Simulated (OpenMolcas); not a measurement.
# GeO (SMILES [O]=[Ge]) at CCSD(T)/ANO-RCC-VDZP (DKH2)

Aim: the energy change on altering one bond length of GeO at CCSD(T)/ANO-RCC-VDZP (DKH2), from 2 runs. 

The results are computed with OpenMolcas 26.06.

4 further runs of the same task are left out: 2 for a known fault of the program, 2 that didn't finish.

**Experimental background.**

Germanium monoxide is a closed-shell diatomic with ten valence electrons, isovalent with CO and SiO, and it has a short, strong and polar multiple bond.

The equilibrium Ge–O distance in the X ¹Σ⁺ ground state, compiled from spectroscopy, is 1.625 Å [2]. Two other reference works give 1.651 Å [3] and 1.650 Å [4] for the gaseous molecule. These are old values, too long by about 0.03 Å, and the shorter distance is the one to set beside a computed equilibrium geometry.

The harmonic wavenumber ωₑ of the ground state is 986.49 cm⁻¹, also a compiled spectroscopic value [2]. The observed stretching fundamental of ⁷⁴Ge¹⁶O in an inert gas matrix is 973 cm⁻¹ [5]. The two are different quantities: anharmonicity lowers the fundamental by roughly 9 cm⁻¹, and the matrix can shift it further. A harmonic calculation therefore belongs beside ωₑ.

For the strength of the bond, reference works give 669 kJ/mol [6] and, in an older compilation, a dissociation energy of 6.89 eV [7]; on a common scale they differ by about 4 kJ/mol. Both are somewhat higher than the later accepted value of roughly 660 kJ/mol. The polarity of the bond appears in a total dipole moment of 3.282 D for the gaseous molecule [1].

The compiled standard entropy of the gas, 219.91 J/(mol K) [8], is an old value, lower than later tables by about 4 J/(mol K).

Sources

[1] a printed reference work, on electric dipole moments of small molecules
[2] a printed reference work, on spectroscopic constants of ground-state diatomic molecules
[3] a printed reference work, on bond energies and lengths of gaseous monoxides
[4] a printed reference work, on bond properties of heteronuclear diatomic molecules
[5] a printed reference work, on vibrational frequencies of diatomic molecules and radicals
[6] a printed reference work, on melting points, boiling points and bond dissociation energies
[7] a printed reference work, on electron affinities and diatomic molecule dissociation energies
[8] a printed reference work, on germanium electrode potentials and thermodynamic data

The runs below aren't set against these values.

### Step 1. Starting point

The species is GeO (2 atoms), meant as a singlet with charge 0. As SMILES, `[O]=[Ge]`. The shape is that of a PBE0-D4/def2-TZVP optimisation.

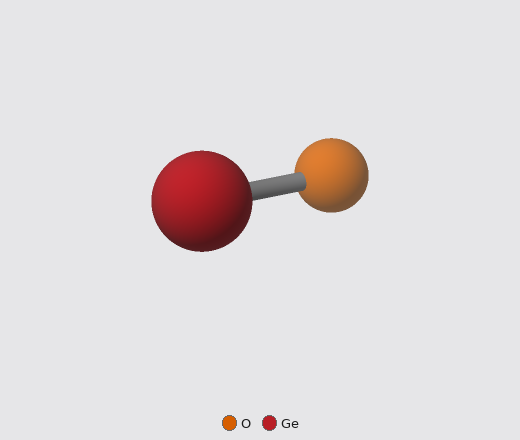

The structure, seen from a chosen angle (oxygen orange, germanium red).

### Step 2. A single-point energy at CCSD(T)/ANO-RCC-VDZP (DKH2)

Contents of job.input:

```
* GeO CCSD(T)

&GATEWAY
 Coord
 2
 bohr
 O      0.00000000     0.00000000    -0.04353929
 Ge     0.00000000     0.00000000     3.02267363
 Basis
 ANO-RCC-VDZP
 Group
 NoSym

&SEWARD

&SCF
 PrOrbitals
 0

&RASSCF
 FileOrb
 $Project.ScfOrb
 Spin
 1
 Nactel
 0 0 0
 Inactive
 20
 Ras2
 0
 OutOrbitals
 Canonical
 OrbListing
 Nothing

&MOTRA
 JobIph
 Frozen
 10

&CCSDT
 CCT
 Triples
 2
 Iterations
 50
 Extrapolation
 5 4
```

On the command line:

```bash
$ export MOLCAS_MEM=1860
$ pymolcas job.input > job.log
```

What it wrote, shortened:

```text
--- Start Module: gateway ---
[...]
--- Stop Module: gateway /rc=_RC_ALL_IS_WELL_ ---
[...]
      Basis functions           41
[...]
       Convergence after  11 Iterations
[...]
::    Total SCF energy                              -2171.9580993728
[...]
      Total spin, S                                     0.0000000000
[...]
      Number of active orbitals                  0
[...]
      Spin quantum number                      0.0
[...]
      Active orbitals                            0
[...]
      Number of CSFs                             1
[...]
      Number of root(s) required                 1
[...]
      Convergence after  4 iterations
[...]
      Natural orbitals and occupation numbers for root  1
      ************************************************************************************************************************
      *                                                    Final results                                                     *
      ************************************************************************************************************************
[...]
::    RASSCF root number  1 Total energy:  -2171.95809937
[...]
      Total electronic charge=   40.000000
      Total            charge=   -0.000000
[...]
      Dipole Moment (debye):
      Origin of the operator (angstrom)=    0.0000    0.0000    1.3109
                   X=  8.8120E-12               Y=  1.0305E-11               Z=  4.4697E+00           Total=  4.4697E+00
      Quadrupole Moment (debye*angstrom):
[...]
--- Start Module: motra ---
[...]
      *** WARNING: Default frozen orbitals is overwritten by user input.
      *** Default values:  15
[...]
--- Stop Module: motra /rc=_RC_ALL_IS_WELL_ ---
--- Start Module: ccsdt ---
[...]
      Convergence after                    15  Iterations
      Total energy (diff) :   -2172.38454638       0.00000003
[...]
 METHOD                       : CCSD+T(CCSD)+<T3(1)WT1> = CCSD(T)
[...]
       CCSD     =     -2172.3845463816961
[...]
--- Stop Module: ccsdt /rc=_RC_ALL_IS_WELL_ ---
[...]
```

Wall time 3.9 s (1 thread of Arm Neoverse V2, shared host); peak memory 0.38 GiB.

### Step 3. The distorted shape at the same level

Contents of job.input:

```
&GATEWAY
 Coord
 2
 bohr
 O      0.00000000     0.00000000    -0.81006890
 Ge     0.00000000     0.00000000     3.02267363
 Basis = ANO-RCC-VDZP
 Group = NoSym

&SEWARD

&SCF
 PrOrbitals = 0

&RASSCF
 FileOrb = $Project.ScfOrb
 Spin = 1
 Nactel = 0 0 0
 Inactive = 20
 Ras2 = 0
 OutOrbitals = Canonical
 OrbListing = Nothing

&MOTRA
 JobIph
 Frozen = 10

&CCSDT
 CCT
 Triples = 2
 Iterations = 50
 Extrapolation = 5 4
```

On the command line:

```bash
$ export MOLCAS_MEM=1860
$ pymolcas job.input > job.log
```

What it wrote, shortened:

```text
--- Start Module: gateway ---
[...]
--- Stop Module: gateway /rc=_RC_ALL_IS_WELL_ ---
[...]
      Basis functions           41
[...]
       Convergence after  14 Iterations
[...]
::    Total SCF energy                              -2171.8576080169
[...]
      Total spin, S                                     0.0000000000
[...]
      Number of active orbitals                  0
[...]
      Spin quantum number                      0.0
[...]
      Active orbitals                            0
[...]
      Number of CSFs                             1
[...]
      Number of root(s) required                 1
[...]
      Convergence after  4 iterations
[...]
      Natural orbitals and occupation numbers for root  1
      ************************************************************************************************************************
      *                                                    Final results                                                     *
      ************************************************************************************************************************
[...]
::    RASSCF root number  1 Total energy:  -2171.85760802
[...]
      Total electronic charge=   40.000000
      Total            charge=   -0.000000
[...]
      Dipole Moment (debye):
      Origin of the operator (angstrom)=    0.0000    0.0000    1.2387
                   X=  5.0258E-12               Y=  8.7568E-13               Z=  6.5817E+00           Total=  6.5817E+00
      Quadrupole Moment (debye*angstrom):
[...]
--- Start Module: motra ---
[...]
      *** WARNING: Default frozen orbitals is overwritten by user input.
      *** Default values:  15
[...]
--- Stop Module: motra /rc=_RC_ALL_IS_WELL_ ---
--- Start Module: ccsdt ---
[...]
      Convergence after                    19  Iterations
      Total energy (diff) :   -2172.31087807      -0.00000005
[...]
 METHOD                       : CCSD+T(CCSD)+<T3(1)WT1> = CCSD(T)
[...]
       CCSD     =     -2172.3108780747320
[...]
--- Stop Module: ccsdt /rc=_RC_ALL_IS_WELL_ ---
[...]
```

Run time: 4.2 s. Hardware: 1 thread of Arm Neoverse V2, shared host; peak memory 0.38 GiB.

### Step 4. Results

At CCSD(T)/ANO-RCC-VDZP (DKH2), 10 core orbitals frozen:

| quantity | value |
| --- | --- |
| first shape: total energy | -2172.39905 Eh |
| first shape: dipole moment (mean-field density) | 4.47 D |
| first shape: HOMO energy (Hartree–Fock orbitals) | -11.75 eV |
| first shape: LUMO energy (Hartree–Fock orbitals) | 1.04 eV |
| first shape: HOMO–LUMO gap (Hartree–Fock orbitals) | 12.79 eV |
| first shape: correlation energy (10 core orbitals frozen) | -441.0 mEh |
| first shape: (T) correction | -14.51 mEh |
| distorted shape: total energy | -2172.33841 Eh |
| distorted shape: dipole moment (mean-field density) | 6.58 D |
| distorted shape: HOMO energy (Hartree–Fock orbitals) | -10.49 eV |
| distorted shape: LUMO energy (Hartree–Fock orbitals) | -0.33 eV |
| distorted shape: HOMO–LUMO gap (Hartree–Fock orbitals) | 10.17 eV |
| distorted shape: correlation energy (10 core orbitals frozen) | -480.8 mEh |
| distorted shape: (T) correction | -27.53 mEh |
| energy change with the O1–Ge2 bond stretched from 1.623 to 2.028 Å | 1.650 eV |

What this shows: With the O1–Ge2 bond stretched from 1.623 to 2.028 Å the energy rises by 1.65 eV (159 kJ/mol). The first shape isn't relaxed at this level, so the change isn't measured from a minimum. The triples (first shape) make up 3.3 % of the correlation energy. The triples (distorted shape) make up 5.7 % of the correlation energy.
